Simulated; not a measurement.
# AsF3 (arsenic trifluoride): levels of theory compared

Aim: a comparison of 6 runs (HF/STO-3G, B2PLYP/STO-3G, BLYP/STO-3G, PBE0/STO-3G, UMP2/STO-3G, CCSD(T)/STO-3G) of AsF3 (arsenic trifluoride). 

The results are computed with an electronic-structure code.

37 further runs of the same task are left out: 10 that didn't finish, 27 set aside as unsound or not needed.

**Experimental background.**

Arsenic trifluoride is a pyramidal molecule of C₃ᵥ symmetry. The values below are for the gas and are taken from reference works.

The As–F bond length is given as 1.706 Å [8], as 1.710 Å from electron diffraction and microwave work [7], and, in an older value, as 1.712 ± 0.005 Å [9]. The F–As–F angle is given as 95.8° [5], 95.9°, again from electron diffraction and microwave work [7], and 96.2° [6]. These values span 0.006 Å and 0.4°. A rotational constant of 0.1961011 cm⁻¹ is listed [10]; its size matches B, for rotation about an axis perpendicular to the threefold axis. Arsenic and fluorine each have a single stable isotope, so it refers to one isotopologue.

The vibrational frequencies are 738.5 cm⁻¹ for the symmetric stretch ν₁ (A₁), 336.8 cm⁻¹ for the symmetric bend ν₂ (A₁), 698.8 cm⁻¹ for the degenerate stretch ν₃ (E) and 262.0 cm⁻¹ for the degenerate bend ν₄ (E) [4]. Anharmonicity places observed stretching fundamentals below the harmonic frequencies, here by roughly 1%, which is far more than the last quoted digit.

The electric dipole moment is 2.59 ± 0.05 D [3]. In the ultraviolet photoelectron spectrum the first band, assigned to ionisation from an a₁ orbital, has a vertical energy of 13.00 eV [11].

The enthalpy of formation of the gas from the elements is −187.80 kcal/mol at 298 K and −186.82 kcal/mol at 0 K [2]. An older compilation gives −218.3 kcal/mol at 25 °C [1]; this is about 30 kcal/mol more negative than the usual value, near −188 kcal/mol, and is doubtful. Zero-point energy is greater in the molecule than in the elements from which it forms, so a static reaction energy should be more negative than the 0 K enthalpy, by roughly 2 kcal/mol.

Sources

[1] a printed reference work, on standard heats of formation of inorganic compounds
[2] a printed reference work, on standard thermochemical data for arsenic and barium compounds
[3] a printed reference work, on gas-phase electric dipole moments of inorganic molecules
[4] a printed reference work, on vibrational frequencies of pyramidal inorganic molecules and ions
[5] a printed reference work, on bond angles and electron pair repulsion in molecules
[6] a printed reference work, on shapes of AB3 molecules and bond angles
[7] a printed reference work, on gas-phase structures of small inorganic molecules
[8] a printed reference work, on bond lengths and angles of gas-phase molecules
[9] a printed reference work, on bonding and structure of organoarsenic and organoantimony compounds
[10] a printed reference work, on rotational constants and geometries of four-atomic molecules
[11] a printed reference work, on ultraviolet photoelectron ionization energies of small molecules

This is context; the session makes no direct comparison.

**1. Starting point**

AsF3 has 4 atoms, charge 0, and is taken as a singlet. SMILES: `F[As](F)F`. The F4–As2 distance was set to 4.288 Å, away from the relaxed value. At this shape a bond of the SMILES string is far longer than usual.

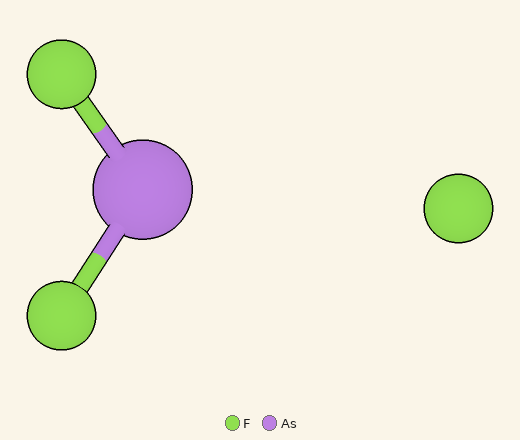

Viewed from a chosen angle; fluorine green, arsenic purple.

**2. The energy at HF/STO-3G (run 1)**

The input, in.yaml:

```yaml
crystal:
  periodic: [false, false, false]
  atoms:
    - {symbol: F, position_ang: [-0.694551, -1.681608, 2.860602]}
    - {symbol: As, position_ang: [-0.710631, -2.534438, 1.372322]}
    - {symbol: F, position_ang: [0.955289, -2.943128, 1.385212]}
    - {symbol: F, position_ang: [-0.296160, 0.927580, -1.124280]}
basis:
  gaussian:
    orbitals: STO-3G
hamiltonian:
  xc: hf
accuracy: high
```

Started as:

```sh
$ dft run in.yaml --threads 1 --pin off --max-ram 3480MiB --events-out events.jsonl --progress --plain --runs-dir runs
```

The log of the run:

```text
Warning: RAYON_NUM_THREADS=1 ignored (pool sized by the plan → 1); use --threads N
Functional definition: HF
  name "HF"
  exchange = exact_x
  correlation = 0
498 factors; integrals over basis functions are off by at most 5.0e-8 eV
mean field evaluation 1: about -68102.7965 eV, gradient 2.3e1 eV
mean field evaluation 2: about -68102.8739 eV, gradient 2.3e1 eV
mean field evaluation 4: about -68103.4093 eV, gradient 2.1e1 eV
mean field evaluation 8: about -68099.7988 eV, gradient 7.6e0 eV
mean field evaluation 16: about -68110.9483 eV, gradient 4.4e0 eV
mean field evaluation 32: about -68108.3080 eV, gradient 1.7e1 eV
mean field evaluation 64: about -68105.5392 eV, gradient 5.7e0 eV
mean field -68111.11533703 eV, -2503.0373212637 hartree, gradient 6.9e-8 eV, S^2 0.000000; 1 other end points of the search recorded, 0 dependent functions left out
reference -68111.11533703 eV, -2503.0373212637 hartree; 30, 30 occupied and 3, 3 virtual orbitals, 498 factors
Total energy: -68111.11533703 eV, -2503.0373212637 hartree
```

It took 0.36 s on 1 thread of Arm Neoverse V2, shared host.

**3. A single-point energy at B2PLYP/STO-3G (run 2)**

The input, job.yaml:

```yaml
crystal:
  periodic: [false, false, false]
  atoms:
    - {symbol: F, position_ang: [-0.694551, -1.681608, 2.860602]}
    - {symbol: As, position_ang: [-0.710631, -2.534438, 1.372322]}
    - {symbol: F, position_ang: [0.955289, -2.943128, 1.385212]}
    - {symbol: F, position_ang: [-0.296160, 0.927580, -1.124280]}
basis:
  gaussian:
    orbitals: STO-3G
correlation:
  frozen_orbitals: {As: 9, F: 1}
magnetization:
  spin_polarized: false
accuracy: high
hamiltonian:
  xc: {name: B2PLYP}
```

Started as:

```sh
$ dft run job.yaml --threads 1 --pin off --max-ram 3480MiB --events-out events.jsonl --progress --plain --runs-dir runs
```

The log of the run:

```text
Warning: RAYON_NUM_THREADS=1 ignored (pool sized by the plan → 1); use --threads N
Functional definition: B2PLYP
  name "B2PLYP"
  parameter a = 0.53
  parameter c = 0.27
  exchange = (1 - a)*b88_x + a*exact_x
  correlation = (1 - c)*lyp_c + c*(mp2_os + mp2_ss)
498 factors; integrals over basis functions are off by at most 5.0e-8 eV
mean field evaluation 1: about -68149.1494 eV, gradient 2.2e1 eV
mean field evaluation 2: about -68149.1838 eV, gradient 2.2e1 eV
mean field evaluation 4: about -68144.5394 eV, gradient 4.2e1 eV
mean field evaluation 8: about -68159.1004 eV, gradient 3.8e0 eV
mean field evaluation 16: about -68159.1802 eV, gradient 2.4e-7 eV
mean field evaluation 32: about -68159.1767 eV, gradient 5.4e-2 eV
mean field evaluation 64: about -68130.9596 eV, gradient 1.7e1 eV
mean field -68159.18020721 eV, -2504.8036726632 hartree, gradient 9.8e-9 eV, S^2 0.000000; 4 other end points of the search recorded, 0 dependent functions left out; unrestricted orbitals would lower it
12 core orbitals not correlated: weight in the atoms' cores, before any rotation towards them, 1.000 or more for the frozen orbitals, at most 0.000 for the correlated occupied ones
reference -68159.18022208 eV, -2504.8036732097 hartree; 18, 18 occupied and 3, 3 virtual orbitals, 498 factors
second order -19.37413647 eV of doubles, -0.00000000 eV of singles
Total energy: -68164.41123892 eV, -2504.9959095330 hartree
```

Wall time 4.2 s (1 thread of Arm Neoverse V2, shared host); peak memory 0.12 GiB.

Runs 3 to 5 aren't shown in full; the table further down has their settings and results.

**4. The energy at CCSD(T)/STO-3G (run 6)**

job.yaml, as its differences from that of step 3:

```diff
@@ -11,7 +11,6 @@
 correlation:
+  method: ccsd_t
   frozen_orbitals: {As: 9, F: 1}
-magnetization:
-  spin_polarized: false
 accuracy: high
-hamiltonian:
-  xc: {name: B2PLYP}
+scf:
+  omitted_lower_state_checks: [cluster_reference, increment]
```

Started as:

```sh
$ dft run job.yaml --threads 1 --pin off --max-ram 3480MiB --events-out events.jsonl --progress --plain --runs-dir runs
```

The log of the run:

```text
Warning: RAYON_NUM_THREADS=1 ignored (pool sized by the plan → 1); use --threads N
[... 14 lines left out ...]
12 core orbitals not correlated: weight in the atoms' cores, before any rotation towards them, 1.000 or more for the frozen orbitals, at most 0.000 for the correlated occupied ones
[... 95 lines left out ...]
WARN: these amplitudes may be one of several solutions (largest doubles amplitude 0.99, level shift 19.44 eV)
Total energy: -68121.27156841 eV, -2503.4105558827 hartree
Checks for a lower state left out: cluster_reference, increment
```

It took 1.4 s on 1 thread of Arm Neoverse V2, shared host.

**5. All runs side by side**

| run | level | frozen core orbitals | energy (Eh) | wall time |
| --- | --- | --- | --- | --- |
| 1 | HF/STO-3G | – | -2503.037321 | 0.36 s |
| 2 | B2PLYP/STO-3G | 12 | -2504.995910 | 4.2 s |
| 3 | BLYP/STO-3G | – | -2505.378819 | 2.6 s |
| 4 | PBE0/STO-3G | – | -2505.078256 | 3.3 s |
| 5 | UMP2/STO-3G | 12 | -2503.378280 | 2.6 s |
| 6 | CCSD(T)/STO-3G | 12 | -2503.410556 | 1.4 s |

**6. Outcome**

| quantity | value |
| --- | --- |
| run 6: total energy | -2503.41056 Eh |
| run 6: correlation energy (12 core orbitals frozen) | -373.2 mEh |
| run 6: (T) correction | -26.07 mEh |
| run 6: T1 diagnostic | 0.042 |

In words: Below the HF energy at the same shape and in the same basis (STO-3G): UMP2 -341.0 mEh; CCSD(T) -373.2 mEh. Some of these start from another determinant than that one, so these aren't their correlation energies. Totals of different functionals can't be ranked against each other. In run 6 the T1 diagnostic is large, so a single reference may not serve. In runs 2, 6 the log says that unrestricted orbitals would lower the reference, so the values rest on an unstable closed-shell determinant (other closed-shell runs at this shape may share the fault). In runs 1, 2, 3, 4, 5, 6 the basis is minimal, so the values are rough. In runs 1, 2, 3, 4, 6 a closed-shell determinant meets a far-stretched bond, which it describes badly. Spin contamination of the reference: run 5 ⟨S²⟩ = 1.01. Where it is this large, the reference is a mixture of spin states, and values that rest on it are in doubt. All runs together took 15 s, the longest 4.2 s.
